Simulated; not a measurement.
# MnSi: relaxing the atoms, elastic constants and relaxing cell and atoms, part 3 of 4

The task, for MnSi: 4 runs in a chain (relaxing the atoms, elastic constants and relaxing cell and atoms).

DFT LDA, scalar-relativistic, plane waves, PAW. Earlier steps stand in the parts before.

**4. Relaxing cell and atoms**

input.yaml reads:

```yaml
crystal:
  lattice:
    - [4.558, 0.0, 0.0]
    - [0.0, 4.558, 0.0]
    - [0.0, 0.0, 4.558]
  atoms:
    - { symbol: Mn, position: [0.137, 0.137, 0.137], spin: 1.0 }
    - { symbol: Mn, position: [0.637, 0.363, 0.863], spin: 1.0 }
    - { symbol: Mn, position: [0.863, 0.637, 0.363], spin: 1.0 }
    - { symbol: Mn, position: [0.363, 0.863, 0.637], spin: 1.0 }
    - { symbol: Si, position: [0.845, 0.845, 0.845] }
    - { symbol: Si, position: [1.345, -0.345, 0.155] }
    - { symbol: Si, position: [0.155, 1.345, -0.345] }
    - { symbol: Si, position: [-0.345, 0.155, 1.345] }
magnetization:
  spin_polarized: true
scf:
  occupations: { method: fermi_dirac, width: 0.05 }
output:
  forces: true
  stress: true
  populations: true
hamiltonian:
  xc: lda
relax:
  f_tol: 0.002
  cell: { stress_tol: 0.02 }
kpoints:
  mp_grid: { grid: [10, 10, 10] }
```

Run with:

```
> dft run input.yaml --threads 8 --pin off --max-ram 16384MiB --backend cpu --events-out ev --progress --plain --runs-dir out
```

Log:

```text
Warning: RAYON_NUM_THREADS=8 ignored (pool sized by the plan → 8); use --threads N
Engine: dft, aarch64-unknown-linux-gnu
Pseudopotentials: kind: paw
Pseudopotential: Mn, paw, valence charge 15, recommended cutoff 420 eV (normal), Mn.paw
Pseudopotential: Si, paw, valence charge 4, recommended cutoff 420 eV (normal), Si.paw
Functional definition: SPW92
  exchange = slater_x
  correlation = pw_c
Crystal: 8 atoms, lattice volume = 94.694 Å³
Basis set: ecut = 420 eV, 1863 PW (Γ)
Bands: 48, of which v1, the nominal top of the filled ones, is band 38 counted from 1 (37 counted from 0)
Symmetry: 12 space group operations
Space group: P213 (ITA 198), of the structure as read, at distance tolerance 4.6e-5 Å
Magnetic group: BNS 198.9 (UNI 1511), of the structure as read, at distance tolerance 4.6e-5 Å
k-points: 76 of 1000 (time reversal used)
Non-local potential: Mn, projectors of the file, l = 0: 3, l = 1: 2, l = 2: 3, l = 3: 1
Non-local potential: Si, projectors of the file, l = 0: 2, l = 1: 2, l = 2: 2
PAW form: soft (Blöchl's): semilocal exchange-correlation on the pseudo side does not see the compensation charge
PAW frozen core: Mn, regenerated for the run's functional, and the local potential with it (the file was generated under x = pbe(κ = 0.804, μ = 0.2195149727645171), c = pbe(β = 0.06672455060314922))
PAW frozen core: Si, regenerated for the run's functional, and the local potential with it (the file was generated under x = pbe(κ = 0.804, μ = 0.2195149727645171), c = pbe(β = 0.06672455060314922))
PAW one-centre angular grid: Mn, 590 points (default); XC on 64 Gauss nodes
PAW one-centre angular grid: Si, 110 points (default); XC on 64 Gauss nodes
Initial density: superposition of atomic densities (chi_scale 0.1, normalization cell)
Starting moments: Σ|m| = 4 μB on 4 of 8 sites
Initial wavefunctions: pseudopotential atomic-orbital guess
Functional: x = slater, c = lda
SCF iter   1: F=—  HF=-17801.501309 eV  |F-HF|=—  |Δ(HF+E_count)|=         —  Δρ=5.14e-2 (↑5.14e-2 ↓4.46e-2)  dr2=5.69e0  dr2_m=1.49e-1  M=3.472 μB ∫|m|=3.769 μB  β_m=0.30  ethr=3.10e-3  ⟨swp⟩=6.6  Hψ=27599  notcnv=0  defer=4
Mixer restart at iter 1: flushing history
preconditioner: auto → Kerker (q_TF=auto, 2.630 Å⁻¹)  [metal: Δε(μ)=0.004 eV  Ē_g=6.366 eV  σ=0.050 eV  W_gap=0.02  n_scr=26 (ndim 8)  ℏωp=25.3 eV  f_vac=0.000  D(μ)=6.88/eV (n_scr^D=80)]
spin=Collinear: Kerker preconditioning applied to the charge; magnetization (m = ρ↑ − ρ↓) channel mixes plain (no charge-response kernel on spin).
SCF iter   2: F=—  HF=-17798.499984 eV  |F-HF|=—  |Δ(HF+E_count)|=    3.00e0  Δρ=2.19e-2 (↑2.19e-2 ↓1.83e-2)  dr2=9.57e-1  dr2_m=1.06e-1  M=3.652 μB ∫|m|=3.967 μB  β_m=0.34  ethr=3.10e-3  ⟨swp⟩=2.8  Hψ=12898  notcnv=0  defer=250
SCF iter   3: F=—  HF=-17800.551184 eV  |F-HF|=—  |Δ(HF+E_count)|=    2.05e0  Δρ=1.84e-2 (↑1.84e-2 ↓1.34e-2)  dr2=9.39e-1  dr2_m=5.88e-2  M=3.685 μB ∫|m|=4.030 μB  β_m=0.61  ethr=1.26e-3  ⟨swp⟩=2.0  Hψ=8340  notcnv=0  defer=250
SCF iter   4: F=—  HF=-17803.836688 eV  |F-HF|=—  |Δ(HF+E_count)|=    3.29e0  Δρ=7.06e-3 (↑7.06e-3 ↓6.04e-3)  dr2=3.07e-1  dr2_m=9.43e-4  M=3.636 μB ∫|m|=4.088 μB  β_m=0.79  ethr=1.24e-3  ⟨swp⟩=3.0  Hψ=12893  notcnv=0  defer=250
SCF iter   5: F=—  HF=-17803.741888 eV  |F-HF|=—  |Δ(HF+E_count)|=   9.48e-2  Δρ=7.40e-3 (↑7.40e-3 ↓5.99e-3)  dr2=1.38e-1  dr2_m=5.60e-4  M=3.584 μB ∫|m|=4.062 μB  β_m=0.90  ethr=4.04e-4  ⟨swp⟩=3.0  Hψ=13994  notcnv=0  defer=232
SCF iter   6: F=—  HF=-17803.793656 eV  |F-HF|=—  |Δ(HF+E_count)|=         —  Δρ=4.07e-3 (↑4.07e-3 ↓2.89e-3)  dr2=4.21e-2  dr2_m=3.56e-4  M=3.599 μB ∫|m|=4.071 μB  β_m=0.90  ethr=1.82e-4  ⟨swp⟩=2.0  Hψ=10375  notcnv=0  defer=232
Mixer restart at iter 6: flushing history
SCF iter   7: F=—  HF=-17803.805662 eV  |F-HF|=—  |Δ(HF+E_count)|=   1.20e-2  Δρ=6.33e-3 (↑6.33e-3 ↓2.89e-3)  dr2=5.37e-2  dr2_m=2.88e-3  M=3.680 μB ∫|m|=4.155 μB  β_m=0.62  ethr=5.54e-5  ⟨swp⟩=2.7  Hψ=14061  notcnv=0  defer=232
SCF iter   8: F=—  HF=-17803.794729 eV  |F-HF|=—  |Δ(HF+E_count)|=   1.09e-2  Δρ=1.76e-3 (↑1.76e-3 ↓7.04e-4)  dr2=3.24e-3  dr2_m=2.86e-4  M=3.646 μB ∫|m|=4.121 μB  β_m=0.82  ethr=5.54e-5  ⟨swp⟩=2.1  Hψ=11281  notcnv=0  defer=229
SCF iter   9: F=—  HF=-17803.794149 eV  |F-HF|=—  |Δ(HF+E_count)|=   5.79e-4  Δρ=7.33e-4 (↑7.33e-4 ↓3.14e-4)  dr2=7.05e-4  dr2_m=4.23e-5  M=3.641 μB ∫|m|=4.117 μB  β_m=0.91  ethr=4.26e-6  ⟨swp⟩=2.1  Hψ=11060  notcnv=0  defer=227
SCF iter  10: F=—  HF=-17803.794099 eV  |F-HF|=—  |Δ(HF+E_count)|=   5.08e-5  Δρ=6.48e-5 (↑6.48e-5 ↓1.27e-5)  dr2=2.44e-6  dr2_m=9.99e-7  M=3.637 μB ∫|m|=4.114 μB  β_m=0.96  ethr=9.28e-7  ⟨swp⟩=2.0  Hψ=9742  notcnv=0  defer=227
SCF iter  11: F=—  HF=-17803.794098 eV  |F-HF|=—  |Δ(HF+E_count)|=   4.82e-7  Δρ=1.45e-5 (↑1.45e-5 ↓3.06e-6)  dr2=2.41e-7  dr2_m=3.35e-8  M=3.637 μB ∫|m|=4.114 μB  β_m=0.98  ethr=3.21e-9  ⟨swp⟩=2.6  Hψ=14373  notcnv=0  defer=227
SCF iter  12: F=—  HF=-17803.794098 eV  |F-HF|=—  |Δ(HF+E_count)|=   4.51e-8  Δρ=3.14e-6 (↑3.14e-6 ↓1.20e-6)  dr2=1.57e-8  dr2_m=9.19e-10  M=3.637 μB ∫|m|=4.114 μB  β_m=0.96  ethr=3.17e-10  ⟨swp⟩=2.0  Hψ=9379  notcnv=0  defer=227
SCF iter  13: F=-17803.794098 eV  HF=-17803.794098 eV  |F-HF|=1.46e-11  |Δ(HF+E_count)|=   2.93e-9  Δρ=2.00e-7 (↑2.00e-7 ↓1.40e-7)  dr2=1.75e-11  dr2_m=1.29e-11  M=3.637 μB ∫|m|=4.114 μB  ethr=2.07e-11  ⟨swp⟩=2.0  Hψ=20828  notcnv=0
SCF 1 converged in 13 iterations: F = -17803.794098 eV  dr2 = 1.75e-11
relax step   1: F+E_penalty+E_count = -17803.79409812 eV  Δ(F+E_penalty+E_count) = +0.000e0 eV  max|allowed force component| = 1.653e-1 eV/Å  Δτ_max = 0.0000 Å  P = -17.046 GPa  Ω = 94.694 Å³  (13 SCF iters, dr2 threshold 1.00e-7 eV, accepted)
[... from here on, the SCF cycles and remarks between the steps are left out ...]
relax step   2: F+E_penalty+E_count = -17804.19534263 eV  Δ(F+E_penalty+E_count) = -4.012e-1 eV  max|allowed force component| = 9.114e-2 eV/Å  Δτ_max = 0.0051 Å  P = -6.286 GPa  Ω = 89.286 Å³  energy of the carried Pulay correction = +2.372e-3 eV  (10 SCF iters, dr2 threshold 8.00e-7 eV, accepted)
relax step   3: F+E_penalty+E_count = -17804.24546581 eV  Δ(F+E_penalty+E_count) = -5.012e-2 eV  max|allowed force component| = 7.886e-3 eV/Å  Δτ_max = 0.0022 Å  P = +1.039 GPa  Ω = 86.457 Å³  energy of the carried Pulay correction = +3.670e-3 eV  (9 SCF iters, dr2 threshold 8.00e-7 eV, accepted)
relax step   4: F+E_penalty+E_count = -17804.24573655 eV  Δ(F+E_penalty+E_count) = -2.707e-4 eV  max|allowed force component| = 3.922e-2 eV/Å  Δτ_max = 0.0049 Å  P = +0.026 GPa  Ω = 86.874 Å³  energy of the carried Pulay correction = +3.476e-3 eV  (8 SCF iters, dr2 threshold 8.00e-7 eV, accepted)
relax step   5: F+E_penalty+E_count = -17804.24652041 eV  Δ(F+E_penalty+E_count) = -7.839e-4 eV  max|allowed force component| = 1.217e-3 eV/Å  Δτ_max = 0.0040 Å  P = +0.015 GPa  Ω = 86.833 Å³  energy of the carried Pulay correction = +3.495e-3 eV  (7 SCF iters, dr2 threshold 9.62e-8 eV, accepted)
relax step   6: F+E_penalty+E_count = -17804.24429916 eV  Δ(F+E_penalty+E_count) = +2.221e-3 eV  max|allowed force component| = 1.243e-3 eV/Å  Δτ_max = 0.0000 Å  P = -0.031 GPa  Ω = 86.833 Å³  stress off target by 3.06e-2 GPa  SCF on the basis re-selected at this cell (its energy is not comparable with the rows above)  (11 SCF iters)
relax step   7: F+E_penalty+E_count = -17804.24430802 eV  Δ(F+E_penalty+E_count) = -8.856e-6 eV  max|allowed force component| = 2.009e-4 eV/Å  Δτ_max = 0.0002 Å  P = -0.000 GPa  Ω = 86.820 Å³  energy of the carried Pulay correction = +6.511e-6 eV  (8 SCF iters, dr2 threshold 2.35e-9 eV, accepted)
relax step   8: F+E_penalty+E_count = -17804.24429607 eV  Δ(F+E_penalty+E_count) = +1.194e-5 eV  max|allowed force component| = 1.990e-4 eV/Å  Δτ_max = 0.0000 Å  P = -0.001 GPa  Ω = 86.820 Å³  stress off target by 5.20e-4 GPa  SCF on the basis re-selected at this cell (its energy is not comparable with the rows above)  (8 SCF iters)
basis re-selected at this cell: Δ(F+E_penalty+E_count) = +1.194e-5 eV, ΔP = -0.000 GPa vs the last step (what re-selecting the basis moved, of the pressure what is left beyond the Pulay correction that the steps carried, after the strain that the cell walked since its last selection, with what the two solves' SCF thresholds leave and, on support functions, any second-order correction that the steps lacked; it is no measure of the basis error at this ecutwfc). This SCF's stress stands 5.20e-4 GPa from its target on what of the cell is left free (relax.cell.stress_tol is 2.00e-2 GPa) and its largest allowed force component is 1.99e-4 eV/Å (relax.f_tol is 2.00e-3 eV/Å): within both
an SCF from ferrimagnetic starting moments (-2.00, 2.00, 2.00, 2.00, 0.00, 0.00, 0.00, 0.00 Bohr magnetons, atom by atom) was not made, so that it is not known whether that order lies lower: the deck asks for what bars it, or types moments that do (magnetization.spin_polarized, in the input reference, names some of the keys), or the run goes by scf.lower_state_search: light, the default, which as a rule tries one only behind a close that has lost an order of both signs, or on which an open d or half-filled 4f shell of a PAW file has lost a moment that was set nearer to Hund's than to what is left; or, under a Hubbard U, one that names an f shell that the input leaves bare beside given moments, or a larger moment for a shell of low spin that is given one. standard, with a start from the atoms, tries one behind each close (in a relaxation, ahead of its steps or at their end). To set out from that order, type those moments (crystal.atoms[].spin; where shells were raised to Hund's moment, beside crystal.symmetry.detect: false) under scf.lower_state_search: light. The bands of the close that named these starting moments, or of the one ahead of a search that led to it (under cold or Methfessel-Paxton smearing those of the Gaussian ahead of it) read a cost of +99.12 meV for the turn to them, carried on from a small turn (+99.12 by the pairs of d shells alone)
SCF converged after 8 iterations
Magnetization: 2.6132 μB (39.3066 up, 36.6934 down)
Absolute magnetization: 2.8953 μB (∫|ρ↑−ρ↓|, with the PAW one-centre terms)
Spin contamination: 0.0234 ħ² per cell (⟨S²⟩ above its minimum at these occupations)
Per-site moments (μB) at R_I (Å): [(0.6383470387314458, 0.9235806717756189), (0.638347038731446, 0.923580671775619), (0.6383470387314457, 0.923580671775619), (0.6383470387314465, 0.923580671775619), (-0.017554076135138423, 0.9235806717756189), (-0.017554076135138468, 0.923580671775619), (-0.017554076135138364, 0.923580671775619), (-0.01755407613513817, 0.923580671775619)]
Free energy (F): -17804.244296 eV
Harris-Foulkes:  -17804.244296 eV  (|F-HF|=0.00e0)
Internal energy: -17804.186574 eV  (E = F + TS)
E sigma→0 (E₀):  -17804.215435 eV
Entropy (-TS):   -0.057722 eV (-7.215 meV/atom)
Fermi energy:    16.849960 eV
--- Per-component energies (eV) ---
  E_band       = -646.178288
  E_kinetic    = 1437.344851
  E_local      = -8334.812909  (includes V_loc(G=0)·N_el)
  E_nonlocal   = 1073.563602
  E_hartree    = 3588.850726
  E_xc         = -694.893061
  E_vxc        = -801.086413  (∫ρ·V_xc dr)
  E_paw        = -6908.667131  (= ΣΔE_a)
  E_vpaw       = -1198.888875  (= ΣTr[D̂ρ^β])
  E_aug_tail   = -0.000019  (compensation charges beyond the density's cutoff)
  E_ewald      = -7967.445769
  E_core_change = 1.873135  (= ΣΔE_core)
  E_smearing   = -0.057722  (= −TS)
  E_closure    = 0.000000  (closes the sum)
  Σ components = -17804.244296   (vs F -17804.244296, Δ=0.00e0)
--- Forces (eV/Å), atoms counted from 1 ---
  atom   1  Mn    -0.00019905    -0.00019905    -0.00019905
  atom   2  Mn    -0.00019905     0.00019905     0.00019905
  atom   3  Mn     0.00019905    -0.00019905     0.00019905
  atom   4  Mn     0.00019905     0.00019905    -0.00019905
  atom   5  Si     0.00008166     0.00008166     0.00008166
  atom   6  Si     0.00008166    -0.00008166    -0.00008166
  atom   7  Si    -0.00008166     0.00008166    -0.00008166
  atom   8  Si    -0.00008166    -0.00008166     0.00008166
  max |Σ_I F_I| component: 1.39e-16 eV/Å
--- Stress (GPa, compression-positive) ---
       -0.000520      -0.000000       0.000000
       -0.000000      -0.000520       0.000000
        0.000000       0.000000      -0.000520
  P = ⅓ Tr σ = -0.0005 GPa (-0.005 kbar)
--- Band table (eV; the first three rows and the last of 152) ---
  k-point 0 ↑: bands = ["-61.6788", "-61.6420", "-61.6420", "-61.6420", "-30.9166", "-30.9166", "-30.9166", "-30.8397", "-30.8397", "-30.8397", "-30.8201", "-30.8201", "-30.7470", "-30.7470", "-30.7470", "-30.6939", "3.6433", "8.8862", "8.8862", "8.8862", "11.8493", "11.8493", "11.8493", "13.2733", "13.2733", "13.2733", "13.8610", "14.0658", "14.0658", "14.3484", "14.3484", "14.3484", "14.9686", "14.9686", "14.9686", "16.7729", "16.7729", "16.7729", "16.8918", "16.8918", "17.9374", "17.9374", "17.9374", "20.3353", "20.3353", "20.3353", "20.9673", "20.9673"]
[... 3 lines left out ...]
--- Relaxed structure (6 steps of the walk, 6 accepted, 2 SCFs on fresh bases) ---
  F+E_penalty+E_count = -17804.24429607 eV   max|allowed force component| = 1.990e-4 eV/Å   (the final SCF, on the basis selected at the relaxed cell)
  cell:  # Å, volume = 86.8199 Å³
    - [4.427987486230164, 1.7975346147614202e-33, -1.2197556314452495e-33]
    - [1.572842787916243e-33, 4.427987486230164, -6.419766481290785e-35]
    - [-1.4765462906968807e-33, -6.419766481290785e-35, 4.427987486230164]
  atoms:
    - { symbol: Mn, position: [0.13732414021614647, 0.13732414021614647, 0.13732414021614647] }
    - { symbol: Mn, position: [0.6373241402161464, 0.36267585978385336, 0.8626758597838535] }
    - { symbol: Mn, position: [0.8626758597838535, 0.6373241402161464, 0.36267585978385336] }
    - { symbol: Mn, position: [0.36267585978385336, 0.8626758597838535, 0.6373241402161464] }
    - { symbol: Si, position: [0.8453906829288689, 0.8453906829288689, 0.8453906829288689] }
    - { symbol: Si, position: [1.3453906829288687, -0.34539068292886893, 0.15460931707113096] }
    - { symbol: Si, position: [0.15460931707113096, 1.3453906829288687, -0.34539068292886893] }
    - { symbol: Si, position: [-0.34539068292886893, 0.15460931707113096, 1.3453906829288687] }
--- Löwdin populations: 8 sites ---
  site symbol       q [e]    m [muB]
     0     Mn     14.7480     0.7045
     1     Mn     14.7480     0.7045
     2     Mn     14.7480     0.7045
     3     Mn     14.7480     0.7045
     4     Si      4.0212    -0.0517
     5     Si      4.0212    -0.0517
     6     Si      4.0212    -0.0517
     7     Si      4.0212    -0.0517
  spilling = 0.012146 (of n_electrons = 76.000000)
```

Run time: 2.6 min. Hardware: 8 threads of Arm Neoverse N1, shared host; peak memory 0.83 GiB.

The steps of the relaxation:

| step | energy from step 1 (eV/cell) | largest force component (eV/Å) | pressure (GPa) | volume (Å³) |
| --- | --- | --- | --- | --- |
| 1 | 0.0000 | 0.1653 | -17.05 | 94.69 |
| 2 | -0.4012 | 0.0911 | -6.29 | 89.29 |
| 3 | -0.4514 | 0.0079 | 1.04 | 86.46 |
| 4 | -0.4516 | 0.0392 | 0.03 | 86.87 |
| 5 | -0.4524 | 0.0012 | 0.01 | 86.83 |
| 6 | -0.4502 | 0.0012 | -0.03 | 86.83 |
| 7 | -0.4502 | 0.0002 | 0.00 | 86.82 |
| 8 | -0.4502 | 0.0002 | 0.00 | 86.82 |

Step 1 is the start. Steps 6, 8 each repeat the geometry before them on a plane-wave basis chosen anew, so the energy can jump there without any move.

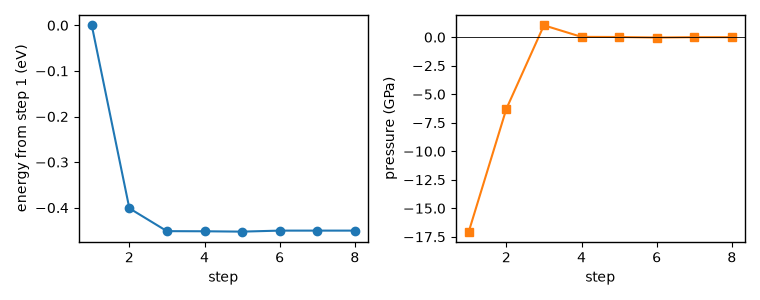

Energy and pressure along the relaxation.

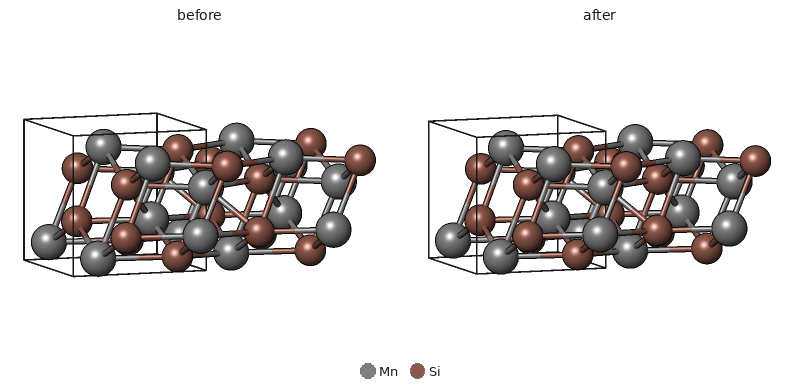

Before and after, at one scale.

|  | before | after | change |
| --- | --- | --- | --- |
| a (Å) | 4.558 | 4.428 | -2.9 % |
| b (Å) | 4.558 | 4.428 | -2.9 % |
| c (Å) | 4.558 | 4.428 | -2.9 % |
| volume (Å³/atom) | 11.84 | 10.85 | -8.3 % |
| shortest distance (Å) | 2.305 | 2.239 | -2.9 % |
| space group (0.01 Å) | P2_13 | P2_13 | same |

The run keeps the 12 symmetry operations of the start, so it could not have lowered the symmetry.

Per atom:

```
atom  moment in the atom's sphere (μB)  Löwdin electrons
 Mn1                              0.64             14.75
 Mn2                              0.64             14.75
 Mn3                              0.64             14.75
 Mn4                              0.64             14.75
 Si5                             -0.02              4.02
 Si6                             -0.02              4.02
 Si7                             -0.02              4.02
 Si8                             -0.02              4.02
```

The Löwdin counts miss 0.92 of the 76 electrons, which the atomic orbitals do not span, so they are no charges.

(Part 3 of 4 ends here.)
